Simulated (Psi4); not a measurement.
**One shape, several levels: GaCl (SMILES [Cl][Ga])**

Wanted: a comparison of 6 runs (HF/STO-3G, HF/3-21G, B3LYP/6-31G*, HSE06/cc-pVTZ, TPSSh/cc-pVTZ) of GaCl. 

The calculation is run with Psi4 1.11.

2 further runs of the same task are left out: 2 that didn't finish.

**Experimental background.**

Q: How long is the bond?
A: Electronic spectroscopy of the gaseous diatomic gives an equilibrium length r_e of 2.2017 Å for ⁶⁹Ga³⁵Cl in its ¹Σ ground state, as compiled in a reference work [1].

Q: What is the vibrational frequency?
A: The compiled harmonic wavenumber ω_e is 365.3 cm⁻¹ for the same isotopologue and state, also from electronic spectroscopy [1]. It is the harmonic constant, not the observed fundamental.

Q: How strong is the bond?
A: The compiled dissociation energy D₀ of ⁶⁹Ga³⁵Cl is 475 kJ/mol [1]. An older compilation gives 4.9 eV [2], which is the same within rounding. A well depth calculated without spin-orbit coupling should lie above D₀ by roughly 12 kJ/mol, about 2 from zero-point energy and 10 from the spin-orbit lowering of the separated atoms.

Q: Where does the molecule absorb in the ultraviolet?
A: Molecular absorption spectrometry of the gas uses a band at 248.2 nm [2].

Q: What are the nuclear quadrupole couplings?
A: For gallium, a compiled microwave value of e²Qq is −84.7 MHz [3]; a second compilation lists the same magnitude, without the sign, for ⁶⁹Ga [4]. It is an old value and outdated: later work gives a larger magnitude, roughly 92 MHz. For chlorine, the compiled microwave value is −20 MHz [3], also old and doubtful, since later work gives a smaller magnitude.

Sources

[1] a printed reference work, on Group 13 diatomic hydrides and halides
[2] a printed reference work, on molecular absorption spectrometry of diatomic metal halides
[3] a printed reference work, on nuclear quadrupole coupling in group III compounds
[4] a printed reference work, on nuclear quadrupole resonance data for metal compounds

The runs below aren't set against these values.

### Step 1. The system as given

The species is GaCl (2 atoms), meant as a singlet with charge 0. As SMILES, `[Cl][Ga]`. The Cl1–Ga2 distance was set to 3.988 Å, away from the relaxed value.

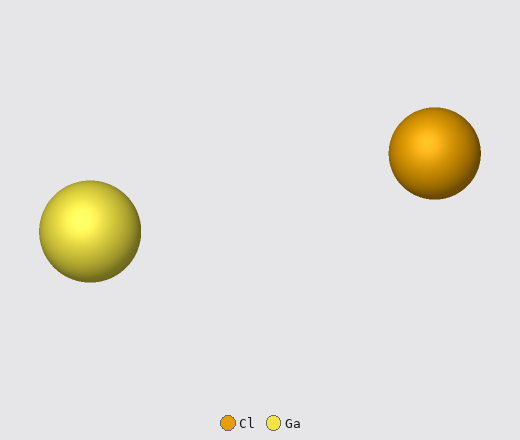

The structure, seen from a chosen angle (chlorine amber, gallium yellow).

### Step 2. Energy and forces at HF/STO-3G (run 1)

job.py reads:

```python
import psi4

psi4.set_memory('1600 MB')
psi4.set_num_threads(1)
psi4.set_output_file('run.log', False)

molecule = psi4.geometry("""
0 1
Cl     0.00000000     0.00000000    -3.39421268
Ga     0.00000000     0.00000000     4.14258202
units bohr
symmetry c1
""")

psi4.set_options(dict(puream=True, e_convergence=1e-09, d_convergence=1e-08, scf_type='pk'))

e, wfn = psi4.gradient('scf/STO-3G', return_wfn=True)
psi4.oeprop(wfn, 'MULLIKEN_CHARGES', 'LOWDIN_CHARGES', 'QUADRUPOLE', title='SCF')
print('gradient / Eh bohr^-1')
print(e.np.round(6))
print(f'energy = {wfn.energy():.10f} Eh')
```

On the command line:

```console
python job.py
```

run.log:

```text
[...]
  Running in c1 symmetry.
[...]
  Nuclear repulsion =   69.923624163465675
[...]
  Multiplicity = 1
[...]
  Nalpha       = 24
  Nbeta        = 24
[...]
    Number of basis functions: 27
[...]
   @RHF iter   1: -2355.19447268863678   -3.36066e+00   1.62882e-02 ADIIS/DIIS
[...]
   @RHF iter  12: -2355.25666480333393   -9.09495e-13   3.08529e-09 DIIS
[...]
  @RHF Final Energy: -2355.25666480333393
   => Energetics <=
    Nuclear Repulsion Energy =             69.9236241634656750
    One-Electron Energy =               -3445.9307891075068255
    Two-Electron Energy =                1020.7505001407068903
    Total Energy =                      -2355.2566648033343881
[...]
  -Total Gradient:
     Atom            X                  Y                   Z
    ------   -----------------  -----------------  -----------------
       1        0.000000000000     0.000000000000    -0.034757685162
       2       -0.000000000000    -0.000000000000     0.034757685327
[...]
 Multipole Moments:
 ------------------------------------------------------------------------------------
     Multipole            Electronic (a.u.)      Nuclear  (a.u.)        Total (a.u.)
 ------------------------------------------------------------------------------------
 L = 1.  Multiply by 2.5417464519 to convert [e a0] to [Debye]
 Dipole X            :         -0.0000000            0.0000000           -0.0000000
 Dipole Y            :          0.0000000            0.0000000            0.0000000
 Dipole Z            :         11.8782605           -6.3620283            5.5162322
 Magnitude           :                                                    5.5162322
 L = 2.  Multiply by 1.3450342976 to convert [e a0^2] to [Debye ang]
 Quadrupole XX       :        -17.5868571            0.0000000          -17.5868571
 Quadrupole XY       :          0.0000000            0.0000000            0.0000000
[...]
  Mulliken Charges: (a.u.)
   Center  Symbol    Alpha    Beta     Spin     Total
       1    CL     8.88480  8.88480  0.00000 -0.76959
       2    GA    15.11520 15.11520  0.00000  0.76959
   Total alpha = 24.00000, Total beta = 24.00000, Total charge =  0.00000
  Lowdin Charges: (a.u.)
   Center  Symbol    Alpha    Beta     Spin     Total
       1    CL     8.88457  8.88457  0.00000 -0.76914
       2    GA    15.11543 15.11543  0.00000  0.76914
  Total alpha = 24.00000, Total beta = 24.00000, Total charge = -0.00000
```

On the terminal:

```text
gradient / Eh bohr^-1
[[ 0.        0.       -0.034758]
 [-0.       -0.        0.034758]]
energy = -2355.2566648033 Eh
```

Run time: 2.3 s. Hardware: 1 thread of Intel Xeon Platinum 8488C (Sapphire Rapids), shared host; peak memory 0.19 GiB.

### Step 3. The energy at HF/3-21G (run 2)

run.py reads:

```python
import psi4

psi4.set_memory('1600 MB')
psi4.set_num_threads(1)
psi4.set_output_file('clga.out', False)

geom = psi4.geometry("""
0 1
Cl     0.00000000     0.00000000    -3.39421268
Ga     0.00000000     0.00000000     4.14258202
units bohr
symmetry c1
""")

psi4.set_options({
    'basis': '3-21G',
    'puream': True,
    'e_convergence': 1e-09,
    'd_convergence': 1e-08,
    'scf_type': 'pk',
})

energy_value = psi4.energy("hf")
print('E =', round(energy_value, 9))
for k, v in sorted(psi4.core.scalar_variables().items()):
    print(f'{k:45s} {v:18.10f}')
```

On the command line:

```console
python run.py
```

clga.out:

```text
[...]
  Running in c1 symmetry.
[...]
  Nuclear repulsion =   69.923624163465675
[...]
  Multiplicity = 1
[...]
  Nalpha       = 24
  Nbeta        = 24
[...]
    Number of basis functions: 35
[...]
   @RHF iter   1: -2370.94852041267086   -5.26812e+00   1.63003e-02 DIIS/ADIIS
[...]
   @RHF iter  10: -2371.10117106376947   -6.36646e-12   6.52646e-09 DIIS
[...]
    Orbital Energies [Eh]
    ---------------------
    Doubly Occupied:
       1A   -376.494727     2A   -103.914946     3A    -48.027211
       4A    -42.283649     5A    -42.283649     6A    -42.283513
       7A    -10.303026     8A     -7.766013     9A     -7.765219
      10A     -7.765219    11A     -6.438056    12A     -4.509765
      13A     -4.509765    14A     -4.508407    15A     -1.192533
      16A     -1.192533    17A     -1.191179    18A     -1.191179
      19A     -1.190704    20A     -0.869986    21A     -0.514192
      22A     -0.288727    23A     -0.288727    24A     -0.282877
[...]
  @RHF Final Energy: -2371.10117106376947
   => Energetics <=
    Nuclear Repulsion Energy =             69.9236241634656750
    One-Electron Energy =               -3447.9379876077164226
    Two-Electron Energy =                1006.9131923804811777
    Total Energy =                      -2371.1011710637694705
[...]
 Multipole Moments:
 ------------------------------------------------------------------------------------
     Multipole            Electronic (a.u.)      Nuclear  (a.u.)        Total (a.u.)
 ------------------------------------------------------------------------------------
 L = 1.  Multiply by 2.5417464519 to convert [e a0] to [Debye]
 Dipole X            :          0.0000000            0.0000000            0.0000000
 Dipole Y            :         -0.0000000            0.0000000           -0.0000000
 Dipole Z            :         12.3577791           -6.3620283            5.9957508
 Magnitude           :                                                    5.9957508
[...]
```

The script printed:

```text
E = -2371.101171064
CURRENT ENERGY                                  -2371.1011710638
CURRENT REFERENCE ENERGY                        -2371.1011710638
DD SOLVATION ENERGY                                 0.0000000000
HF KINETIC ENERGY                                2372.4736429609
HF POTENTIAL ENERGY                             -4743.5748140247
HF TOTAL ENERGY                                 -2371.1011710638
HF VIRIAL RATIO                                     1.9994215017
NUCLEAR REPULSION ENERGY                           69.9236241635
ONE-ELECTRON ENERGY                             -3447.9379876077
PCM POLARIZATION ENERGY                             0.0000000000
PE ENERGY                                           0.0000000000
SCF ITERATION ENERGY                            -2371.1011710638
SCF ITERATIONS                                     10.0000000000
SCF TOTAL ENERGY                                -2371.1011710638
TWO-ELECTRON ENERGY                              1006.9131923805
```

It took 2 s on 1 thread of Intel Xeon Platinum 8488C (Sapphire Rapids), shared host; peak memory 0.2 GiB.

### Step 4. Energy and gradient at B3LYP/6-31G(d) (spherical functions) (run 3)

clga.xyz reads:

```xyz
2
ClGa
Cl     0.000000     0.000000    -1.796140
Ga     0.000000     0.000000     2.192160
```

calc.py reads:

```python
import psi4

psi4.set_memory('1600 MB')
psi4.set_num_threads(1)
psi4.set_output_file('clga.out', False)

with open('clga.xyz') as f:
    atoms = ''.join(f.readlines()[2:])
mol = psi4.geometry('0 1\n' + atoms + 'symmetry c1\nno_reorient\nno_com')

options = {'basis': '6-31G*', 'puream': True, 'e_convergence': 1e-09, 'd_convergence': 1e-08, 'scf_type': 'pk', 'dft_radial_points': 99, 'dft_spherical_points': 590}
psi4.set_options(options)

e, wfn = psi4.gradient("b3lyp", return_wfn=True)
psi4.oeprop(wfn, "LOWDIN_CHARGES", "DIPOLE", "WIBERG_LOWDIN_INDICES")
print('gradient / Eh bohr^-1')
print(e.np.round(6))
print(f'energy = {wfn.energy():.10f} Eh')
for k, v in sorted(psi4.core.scalar_variables().items()):
    print(f'{k:45s} {v:18.10f}')
```

On the command line:

```console
python calc.py
```

clga.out:

```text
[...]
  Running in c1 symmetry.
[...]
  Nuclear repulsion =   69.923624106283384
[...]
  Multiplicity = 1
[...]
  Nalpha       = 24
  Nbeta        = 24
[...]
    Number of basis functions: 50
[...]
   @RKS iter   1: -2383.14096974514723   -2.39727e+00   5.68009e-02 ADIIS/DIIS
[...]
   @RKS iter  16: -2384.78639879911407   -2.81943e-11   4.90830e-09 DIIS
[...]
    Orbital Energies [Eh]
    ---------------------
    Doubly Occupied:
       1A   -372.681224     2A   -101.404578     3A    -46.071916
       4A    -40.826946     5A    -40.826946     6A    -40.826294
       7A     -9.331777     8A     -7.091796     9A     -7.087456
      10A     -7.087456    11A     -5.638019    12A     -3.919368
      13A     -3.919368    14A     -3.916742    15A     -0.950807
      16A     -0.950806    17A     -0.948485    18A     -0.948485
      19A     -0.947696    20A     -0.662953    21A     -0.440848
      22A     -0.211329    23A     -0.201586    24A     -0.201586
[...]
  @RKS Final Energy: -2384.78639879911407
   => Energetics <=
    Nuclear Repulsion Energy =             69.9236241062833841
    One-Electron Energy =               -3456.6544318708420178
    Two-Electron Energy =                1085.0216873222136655
    DFT Exchange-Correlation Energy =     -83.0772783567694546
    Empirical Dispersion Energy =           0.0000000000000000
    VV10 Nonlocal Energy =                  0.0000000000000000
    Total Energy =                      -2384.7863987991145223
[...]
  -Total Gradient:
     Atom            X                  Y                   Z
    ------   -----------------  -----------------  -----------------
       1       -0.000000000000    -0.000000000000    -0.023084728138
       2       -0.000000000001     0.000000000001     0.023087149980
[...]
 Multipole Moments:
 ------------------------------------------------------------------------------------
     Multipole            Electronic (a.u.)      Nuclear  (a.u.)        Total (a.u.)
 ------------------------------------------------------------------------------------
 L = 1.  Multiply by 2.5417464519 to convert [e a0] to [Debye]
 Dipole X            :         -0.0000000            0.0000000           -0.0000000
 Dipole Y            :         -0.0000000            0.0000000           -0.0000000
 Dipole Z            :        -66.2001898           70.7184271            4.5182373
 Magnitude           :                                                    4.5182373
[...]
```

Standard output:

```text
gradient / Eh bohr^-1
[[-0.       -0.       -0.023085]
 [-0.        0.        0.023087]]
energy = -2384.7863987991 Eh
CURRENT ENERGY                                  -2384.7863987991
CURRENT REFERENCE ENERGY                        -2384.7863987991
DD SOLVATION ENERGY                                 0.0000000000
DFT FUNCTIONAL TOTAL ENERGY                     -2384.7863987991
DFT TOTAL ENERGY                                -2384.7863987991
DFT VV10 ENERGY                                     0.0000000000
DFT XC ENERGY                                     -83.0772783568
GRID ELECTRONS ALPHA                               24.0000000410
GRID ELECTRONS BETA                                24.0000000410
GRID ELECTRONS TOTAL                               48.0000000820
NUCLEAR REPULSION ENERGY                           69.9236241063
ONE-ELECTRON ENERGY                             -3456.6544318708
PCM POLARIZATION ENERGY                             0.0000000000
PE ENERGY                                           0.0000000000
SCF ITERATION ENERGY                            -2384.7863987991
SCF ITERATIONS                                     16.0000000000
SCF TOTAL ENERGY                                -2384.7863987991
TWO-ELECTRON ENERGY                              1085.0216873222
XC GRID RADIAL POINTS                              99.0000000000
XC GRID SPHERICAL POINTS                          590.0000000000
XC GRID TOTAL POINTS                           110842.0000000000
```

Run time: 5.7 s. Hardware: 1 thread of Intel Xeon Platinum 8488C (Sapphire Rapids), shared host; peak memory 0.33 GiB.

Runs 4 to 5 aren't shown in full; the table further down has their settings and results.

### Step 5. The energy at TPSSh/cc-pVTZ (run 6)

clga.py reads:

```python
import psi4

psi4.set_memory('1600 MB')
psi4.set_num_threads(1)
psi4.set_output_file('psi4.out', False)

geom = psi4.geometry("""
0 1
Cl
Ga 1 3.9883
symmetry c1
no_reorient
no_com
""")

psi4.set_options({
    'basis': 'cc-pVTZ',
    'puream': True,
    'e_convergence': 1e-09,
    'd_convergence': 1e-08,
    'scf_type': 'pk',
    'dft_radial_points': 99,
    'dft_spherical_points': 590,
})

e = psi4.energy('tpssh', molecule=geom)
print('E =', round(e, 9))
```

On the command line:

```console
python clga.py
```

psi4.out:

```text
[...]
  Running in c1 symmetry.
[...]
  Nuclear repulsion =   69.923624106283384
[...]
  Multiplicity = 1
[...]
  Nalpha       = 24
  Nbeta        = 24
[...]
    Number of basis functions: 77
[...]
   @RKS iter   1: -2384.09613665339293   -2.85522e+00   2.25203e-02 DIIS/ADIIS
[...]
   @RKS iter  27: -2385.05720168419703   -1.90994e-11   7.41917e-09 DIIS
[...]
    Orbital Energies [Eh]
    ---------------------
    Doubly Occupied:
       1A   -372.432819     2A   -101.273838     3A    -45.865984
       4A    -40.589480     5A    -40.589480     6A    -40.588772
       7A     -9.252654     8A     -6.998432     9A     -6.994142
      10A     -6.994142    11A     -5.559212    12A     -3.836758
      13A     -3.836758    14A     -3.833851    15A     -0.901531
      16A     -0.901531    17A     -0.898972    18A     -0.898972
      19A     -0.898081    20A     -0.643595    21A     -0.419784
      22A     -0.201509    23A     -0.190133    24A     -0.190133
[...]
  @RKS Final Energy: -2385.05720168419703
   => Energetics <=
    Nuclear Repulsion Energy =             69.9236241062833841
    One-Electron Energy =               -3457.2464119130568179
    Two-Electron Energy =                1095.3407648943516506
    DFT Exchange-Correlation Energy =     -93.0751787717751995
    Empirical Dispersion Energy =           0.0000000000000000
    VV10 Nonlocal Energy =                  0.0000000000000000
    Total Energy =                      -2385.0572016841970253
[...]
 Multipole Moments:
 ------------------------------------------------------------------------------------
     Multipole            Electronic (a.u.)      Nuclear  (a.u.)        Total (a.u.)
 ------------------------------------------------------------------------------------
 L = 1.  Multiply by 2.5417464519 to convert [e a0] to [Debye]
 Dipole X            :         -0.0000000            0.0000000           -0.0000000
 Dipole Y            :          0.0000000            0.0000000            0.0000000
 Dipole Z            :         10.9789928           -6.3620283            4.6169645
 Magnitude           :                                                    4.6169645
[...]
```

On the terminal:

```text
E = -2385.057201684
```

Wall time 30 s (1 thread of Intel Xeon Platinum 8488C (Sapphire Rapids), shared host); peak memory 1.5 GiB.

### Step 6. The series

| run | level | task | integration grid | energy (Eh) | dipole moment (D) | HOMO energy (eV) | LUMO energy (eV) | wall time |
| --- | --- | --- | --- | --- | --- | --- | --- | --- |
| 1 | HF/STO-3G | gradient | – | -2355.256665 | 14.02 | -3.69 | 1.76 | 2.3 s |
| 2 | HF/3-21G | energy | – | -2371.101171 | 15.24 | -7.70 | -1.31 | 2 s |
| 3 | B3LYP/6-31G* (spherical functions) | gradient | 99 radial × 590 angular | -2384.786399 | 11.48 | -5.49 | -3.95 | 5.7 s |
| 4 | B3LYP/6-31G* (Cartesian functions) | gradient | 99 radial × 590 angular | -2384.796069 | 11.58 | -5.46 | -3.91 | 5.7 s |
| 5 | HSE06/cc-pVTZ | gradient | 99 radial × 590 angular | -2384.676386 | 12.24 | -5.35 | -4.16 | 2.4 min |
| 6 | TPSSh/cc-pVTZ | energy | 99 radial × 590 angular | -2385.057202 | 11.74 | -5.17 | -4.04 | 30 s |

### Step 7. Summary of results

| quantity | value |
| --- | --- |
| run 6: total energy | -2385.05720 Eh |
| run 6: dipole moment | 11.74 D |
| run 6: HOMO energy | -5.17 eV |
| run 6: LUMO energy | -4.04 eV |
| run 6: HOMO–LUMO gap | 1.14 eV |

**Reading.** The dipole moment (its size) runs from 11.48 D (B3LYP/6-31G*) to 15.24 D (HF/3-21G). The two ends differ in method and basis. The HOMO–LUMO gap runs from 1.14 eV (TPSSh/cc-pVTZ) to 6.39 eV (HF/3-21G). Totals of different functionals can't be ranked against each other. In run 1 the basis is minimal, so the values are rough. All runs together took 3.1 min, the longest 2.4 min.
